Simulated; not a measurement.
# One shape, several levels: AlO (oxoaluminum)

Wanted: a comparison of 6 runs (U-wB97M-V/3-21G, U-wB97M-V/6-31G, UPBE0/3-21G, UPBE0/6-31G, RPA@PBE/6-31G, UMP2/3-21G) of AlO (oxoaluminum). 

The calculation is run with an electronic-structure code.

74 further runs of the same task are left out: 3 that didn't finish, 71 set aside as unsound or not needed.

**Experimental background.**

Q: How long is the bond?
A: A compiled value for the doublet Σ ground state is 1.6176 Å [4].

Q: What is known of its rotation and vibration?
A: For ²⁷Al¹⁶O in its ²Σ⁺ ground state, the compiled equilibrium rotational constant B_e is 0.6413856 cm⁻¹ [5]. The harmonic wavenumber ω_e is given as 979.49 cm⁻¹ [5] and 979.2 cm⁻¹ [1]. Both are harmonic constants, to be set beside a harmonic calculation; anharmonicity puts the observed fundamental lower by roughly 14 cm⁻¹.

Q: How strong is the bond?
A: Compiled spectroscopic data give D₀ = 4.23 × 10⁴ cm⁻¹, counted from the ground vibrational state [1]; this is about 5.2 eV. Two older compiled values lie on either side, at 106 kcal/mol (about 4.6 eV) [2] and 5.98 eV [3]. The first is preferred, since later determinations fall near 5.3 eV and the older two miss them widely.

Q: What separates D₀ from a calculated well depth?
A: Zero-point energy makes the well depth larger than D₀ by about 0.06 eV. A calculation without spin-orbit coupling adds roughly 0.02 eV more, because it misses the lowering of the separated atoms.

Q: What is the enthalpy of formation?
A: Compiled values for the gas are 91.2 kJ/mol [6] and 83.68 kJ/mol [7]. Both are old, and later evaluations are lower, near 67 kJ/mol.

Sources

[1] a printed reference work, on spectroscopic constants of ground-state diatomic molecules
[2] a printed reference work, on flame atomization and dissociation of metal compounds
[3] a printed reference work, on flame emission and atomic absorption spectrometry
[4] a printed reference work, on bond properties of heteronuclear diatomic molecules
[5] a printed reference work, on spectroscopic constants of diatomic molecules
[6] a printed reference work, on standard thermodynamic properties of inorganic substances
[7] a printed reference work, on thermochemical data of aluminium and boron compounds

This is context; the session makes no direct comparison.

## 1. The structure to begin with

The species is AlO (2 atoms), meant as a doublet with charge 0. SMILES: `[O]=[Al]`. The Al2–O1 distance was set to 2.355 Å, away from the relaxed value.

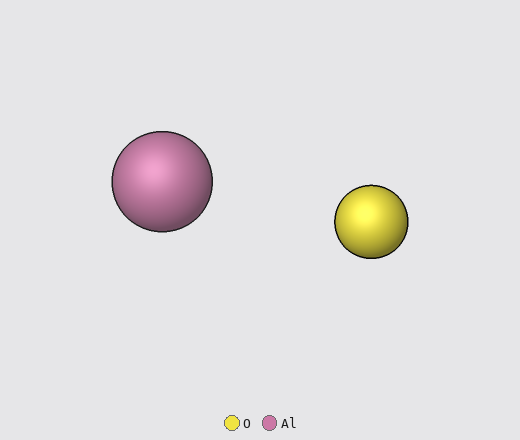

The structure, seen from a chosen angle (oxygen yellow, aluminium pink).

## 2. The energy at U-wB97M-V/3-21G (run 1)

run.yaml

```yaml
crystal:
  periodic: [false, false, false]
  atoms:
    - {symbol: O, position_ang: [0.000000, 0.000000, -0.785050]}
    - {symbol: Al, position_ang: [0.000000, 0.000000, 1.570050]}
basis:
  gaussian:
    orbitals: 3-21G.json
magnetization:
  spin_polarized: true
  initial_magnetization: 1
hamiltonian:
  xc: {name: wB97M-V}
accuracy: high
```

The basis set 3-21G is read from a file made from the Basis Set Exchange's data (not shown).

Command:

```sh
$ dft run run.yaml --threads 1 --pin off --max-ram 2610MiB --events-out events.jsonl --progress --plain --runs-dir runs
```

The program printed:

```text
Warning: RAYON_NUM_THREADS=1 ignored (pool sized by the plan → 1); use --threads N
Functional definition: wB97M-V
  name "wB97M-V"
  parameter omega = 0.3/bohr
  parameter cx = 0.15
  parameter cx01 = 1.007
  parameter cx10 = 0.259
  parameter css00 = 0.443
  parameter css04 = -1.437
  parameter css10 = -4.535
  parameter css20 = -3.390
  parameter css43 = 4.278
  parameter cos00 = 1.000
  parameter cos10 = 1.358
  parameter cos20 = 2.924
  parameter cos21 = -8.812
  parameter cos60 = -1.390
  parameter cos61 = 9.142
  parameter b = 6.0
  parameter c = 0.01
  gx(w, u) = 1 - cx + cx01*u + cx10*w
  gss(w, u) = css00 + css04*u^4 + css10*w + css20*w^2 + css43*w^4*u^3
  gos(w, u) = cos00 + cos10*w + (cos20 + cos21*u)*w^2 + (cos60 + cos61*u)*w^6
  exchange = spin_sum(e_x_unif_sr(omega)*gx(b97_w, b97_u_x)) + cx*exact_x_sr(omega) + exact_x_lr(omega)
  correlation = spin_sum(e_c_pw_mod_same_spin*gss(b97_w, b97_u_same))
      + integral(e_c_pw_mod_opposite_spin*gos(b97_w_opposite, b97_u_opposite)) + vv10(b, c)
398 factors; integrals over basis functions are off by at most 3.6e-9 eV
149 factors; integrals over basis functions are off by at most 1.3e-9 eV
mean field evaluation 1: about -8580.6381 eV, gradient 4.2e1 eV
mean field evaluation 2: about -8442.4893 eV, gradient 1.1e2 eV
mean field evaluation 4: about -8590.6392 eV, gradient 1.2e1 eV
mean field evaluation 8: about -8591.4550 eV, gradient 3.1e-1 eV
mean field evaluation 16: about -8591.4686 eV, gradient 1.7e-3 eV
mean field evaluation 32: about -8591.4687 eV, gradient 6.4e-8 eV
mean field evaluation 64: about -8591.4687 eV, gradient 1.0e-6 eV
mean field -8592.23125829 eV, -315.7586747185 hartree, gradient 3.8e-8 eV, S^2 0.773690; 4 other end points of the search recorded, 0 dependent functions left out
reference -8592.23126124 eV, -315.7586748270 hartree; 11, 10 occupied and 11, 12 virtual orbitals, 398 factors
Total energy: -8592.23126124 eV, -315.7586748270 hartree
```

It took 13 s on 1 thread of AMD EPYC 9R45 (Zen 5), shared host; peak memory 0.38 GiB.

## 3. A single-point energy at U-wB97M-V/6-31G (run 2)

Changes to run.yaml since step 2:

```diff
@@ -7,3 +7,3 @@
   gaussian:
-    orbitals: 3-21G.json
+    orbitals: 6-31G
 magnetization:
```

Command:

```sh
$ dft run run.yaml --threads 1 --pin off --max-ram 2610MiB --events-out events.jsonl --progress --plain --runs-dir runs
```

The program printed:

```text
Warning: RAYON_NUM_THREADS=1 ignored (pool sized by the plan → 1); use --threads N
[... 19 set-up lines as earlier in the session ...]
  gx(w, u) = 1 - cx + cx01*u + cx10*w
  gss(w, u) = css00 + css04*u^4 + css10*w + css20*w^2 + css43*w^4*u^3
  gos(w, u) = cos00 + cos10*w + (cos20 + cos21*u)*w^2 + (cos60 + cos61*u)*w^6
[... 2 set-up lines as earlier in the session ...]
      + integral(e_c_pw_mod_opposite_spin*gos(b97_w_opposite, b97_u_opposite)) + vv10(b, c)
403 factors; integrals over basis functions are off by at most 2.9e-9 eV
171 factors; integrals over basis functions are off by at most 2.0e-9 eV
mean field evaluation 1: about -8625.7625 eV, gradient 4.5e1 eV
mean field evaluation 2: about -8476.1235 eV, gradient 1.1e2 eV
mean field evaluation 4: about -8637.1072 eV, gradient 1.4e1 eV
mean field evaluation 8: about -8638.3494 eV, gradient 2.8e-1 eV
mean field evaluation 16: about -8638.3585 eV, gradient 6.9e-4 eV
mean field evaluation 32: about -8638.4160 eV, gradient 4.5e-1 eV
mean field -8639.03799397 eV, -317.4787905282 hartree, gradient 8.1e-8 eV, S^2 0.765165; 3 other end points of the search recorded, 0 dependent functions left out
reference -8639.03799691 eV, -317.4787906362 hartree; 11, 10 occupied and 11, 12 virtual orbitals, 403 factors
Total energy: -8639.03799691 eV, -317.4787906362 hartree
```

Wall time 13 s (1 thread of AMD EPYC 9R45 (Zen 5), shared host); peak memory 0.4 GiB.

## 4. A single-point energy at UPBE0/3-21G (run 3)

job.yaml

```yaml
crystal:
  periodic: [false, false, false]
  atoms:
    - symbol: O
      position_ang: [0.000000, 0.000000, -0.785050]
    - symbol: Al
      position_ang: [0.000000, 0.000000, 1.570050]
basis:
  gaussian: {orbitals: 3-21G.json}
magnetization: {spin_polarized: true, initial_magnetization: 1}
hamiltonian: {xc: {name: PBE0}}
accuracy: high
```

The basis set 3-21G is read from a file made from the Basis Set Exchange's data (not shown).

Command:

```sh
$ dft run job.yaml --threads 1 --pin off --max-ram 2610MiB --events-out events.jsonl --progress --plain --runs-dir runs
```

The program printed:

```text
Warning: RAYON_NUM_THREADS=1 ignored (pool sized by the plan → 1); use --threads N
Functional definition: PBE0
  name "PBE0"
  parameter a = 0.25
  parameter kappa = 0.804
  parameter beta = 0.06672455060314922
  exchange = (1 - a)*pbe_x(kappa = kappa, mu = beta*pi^2/3) + a*exact_x
  correlation = pbe_c(beta = beta)
398 factors; integrals over basis functions are off by at most 3.6e-9 eV
mean field evaluation 1: about -8572.5987 eV, gradient 4.8e1 eV
mean field evaluation 2: about -8390.1826 eV, gradient 1.2e2 eV
mean field evaluation 4: about -8586.4679 eV, gradient 7.7e0 eV
mean field evaluation 8: about -8586.9915 eV, gradient 4.5e-1 eV
mean field evaluation 16: about -8587.0063 eV, gradient 3.8e-3 eV
mean field evaluation 32: about -8587.0686 eV, gradient 4.9e-1 eV
mean field evaluation 64: about -8587.3314 eV, gradient 2.0e0 eV
mean field -8587.74193953 eV, -315.5936952972 hartree, gradient 1.8e-8 eV, S^2 0.782128; 4 other end points of the search recorded, 0 dependent functions left out
reference -8587.74194137 eV, -315.5936953649 hartree; 11, 10 occupied and 11, 12 virtual orbitals, 398 factors
Total energy: -8587.74194137 eV, -315.5936953649 hartree
```

Wall time 1.2 s (1 thread of AMD EPYC 9R45 (Zen 5), shared host); peak memory 0.13 GiB.

Runs 4 to 5 aren't shown in full; the table further down has their settings and results.

## 5. The energy at UMP2/3-21G (run 6)

in.yaml

```yaml
crystal:
  periodic: [false, false, false]
  atoms:
    - {symbol: O, position_ang: [0.000000, 0.000000, -0.785050]}
    - {symbol: Al, position_ang: [0.000000, 0.000000, 1.570050]}
basis:
  gaussian:
    orbitals: 3-21G.json
magnetization:
  spin_polarized: true
  initial_magnetization: 1
correlation:
  method: mp2
  frozen_orbitals: {Al: 5, O: 1}
accuracy: high
```

The basis set 3-21G is read from a file made from the Basis Set Exchange's data (not shown).

Command:

```sh
$ dft run in.yaml --threads 1 --pin off --max-ram 2610MiB --events-out events.jsonl --progress --plain --runs-dir runs
```

The program printed:

```text
Warning: RAYON_NUM_THREADS=1 ignored (pool sized by the plan → 1); use --threads N
Functional definition: HF
  name "HF"
  exchange = exact_x
  correlation = 0
398 factors; integrals over basis functions are off by at most 3.6e-9 eV
mean field evaluation 1: about -8560.3181 eV, gradient 3.5e1 eV
mean field evaluation 2: about -8560.3193 eV, gradient 3.5e1 eV
mean field evaluation 4: about -8568.5782 eV, gradient 7.7e0 eV
mean field evaluation 8: about -8569.6766 eV, gradient 4.3e-1 eV
mean field evaluation 16: about -8569.6850 eV, gradient 5.4e-6 eV
mean field evaluation 32: about -8569.6850 eV, gradient 6.5e-7 eV
mean field evaluation 64: about -8568.6617 eV, gradient 7.6e0 eV
mean field evaluation 96: about -8570.7532 eV, gradient 9.3e-9 eV
mean field evaluation 128: about -8570.3013 eV, gradient 1.5e0 eV
mean field evaluation 160: about -8569.6850 eV, gradient 1.6e-3 eV
mean field evaluation 192: about -8570.6948 eV, gradient 7.1e-1 eV
mean field evaluation 224: about -8569.9506 eV, gradient 4.4e0 eV
mean field evaluation 256: about -8569.6907 eV, gradient 3.5e-2 eV
mean field evaluation 288: about -8570.6193 eV, gradient 7.4e-1 eV
mean field evaluation 320: about -8569.2239 eV, gradient 4.4e0 eV
mean field evaluation 352: about -8569.2261 eV, gradient 9.9e-1 eV
mean field evaluation 384: about -8569.6850 eV, gradient 2.4e-2 eV
mean field -8570.75316749 eV, -314.9693694400 hartree, gradient 1.5e-8 eV, S^2 0.883805; 26 other end points of the search recorded, 0 dependent functions left out
6 core orbitals not correlated: weight in the atoms' cores, before any rotation towards them, 1.000 or more for the frozen orbitals, at most 0.000 for the correlated occupied ones
reference -8570.75316749 eV, -314.9693694400 hartree; 5, 4 occupied and 11, 12 virtual orbitals, 398 factors
second order -3.04346875 eV of doubles, -0.00000000 eV of singles
Total energy: -8573.79663624 eV, -315.0812148538 hartree
```

It took 0.42 s on 1 thread of AMD EPYC 9R45 (Zen 5), shared host.

## 6. Overview of the runs

| run | level | frozen core orbitals | energy (Eh) | ⟨S²⟩ | wall time |
| --- | --- | --- | --- | --- | --- |
| 1 | U-wB97M-V/3-21G | – | -315.758675 | 0.774 | 13 s |
| 2 | U-wB97M-V/6-31G | – | -317.478791 | 0.765 | 13 s |
| 3 | UPBE0/3-21G | – | -315.593695 | 0.782 | 1.2 s |
| 4 | UPBE0/6-31G | – | -317.314317 | 0.769 | 1.4 s |
| 5 | RPA@PBE/6-31G | 6 | -316.885867 | 0.769 | 1.6 s |
| 6 | UMP2/3-21G | 6 | -315.081215 | 0.884 | 0.42 s |

## 7. What came out

| quantity | value |
| --- | --- |
| run 6: total energy | -315.08121 Eh |
| run 6: correlation energy (6 core orbitals frozen) | -111.8 mEh |
| run 6: ⟨S²⟩ of the reference determinant | 0.884 |

What this shows: Totals of different functionals can't be ranked against each other. Spin contamination of the reference: run 6 ⟨S²⟩ = 0.88. All runs together took 30 s, the longest 13 s.
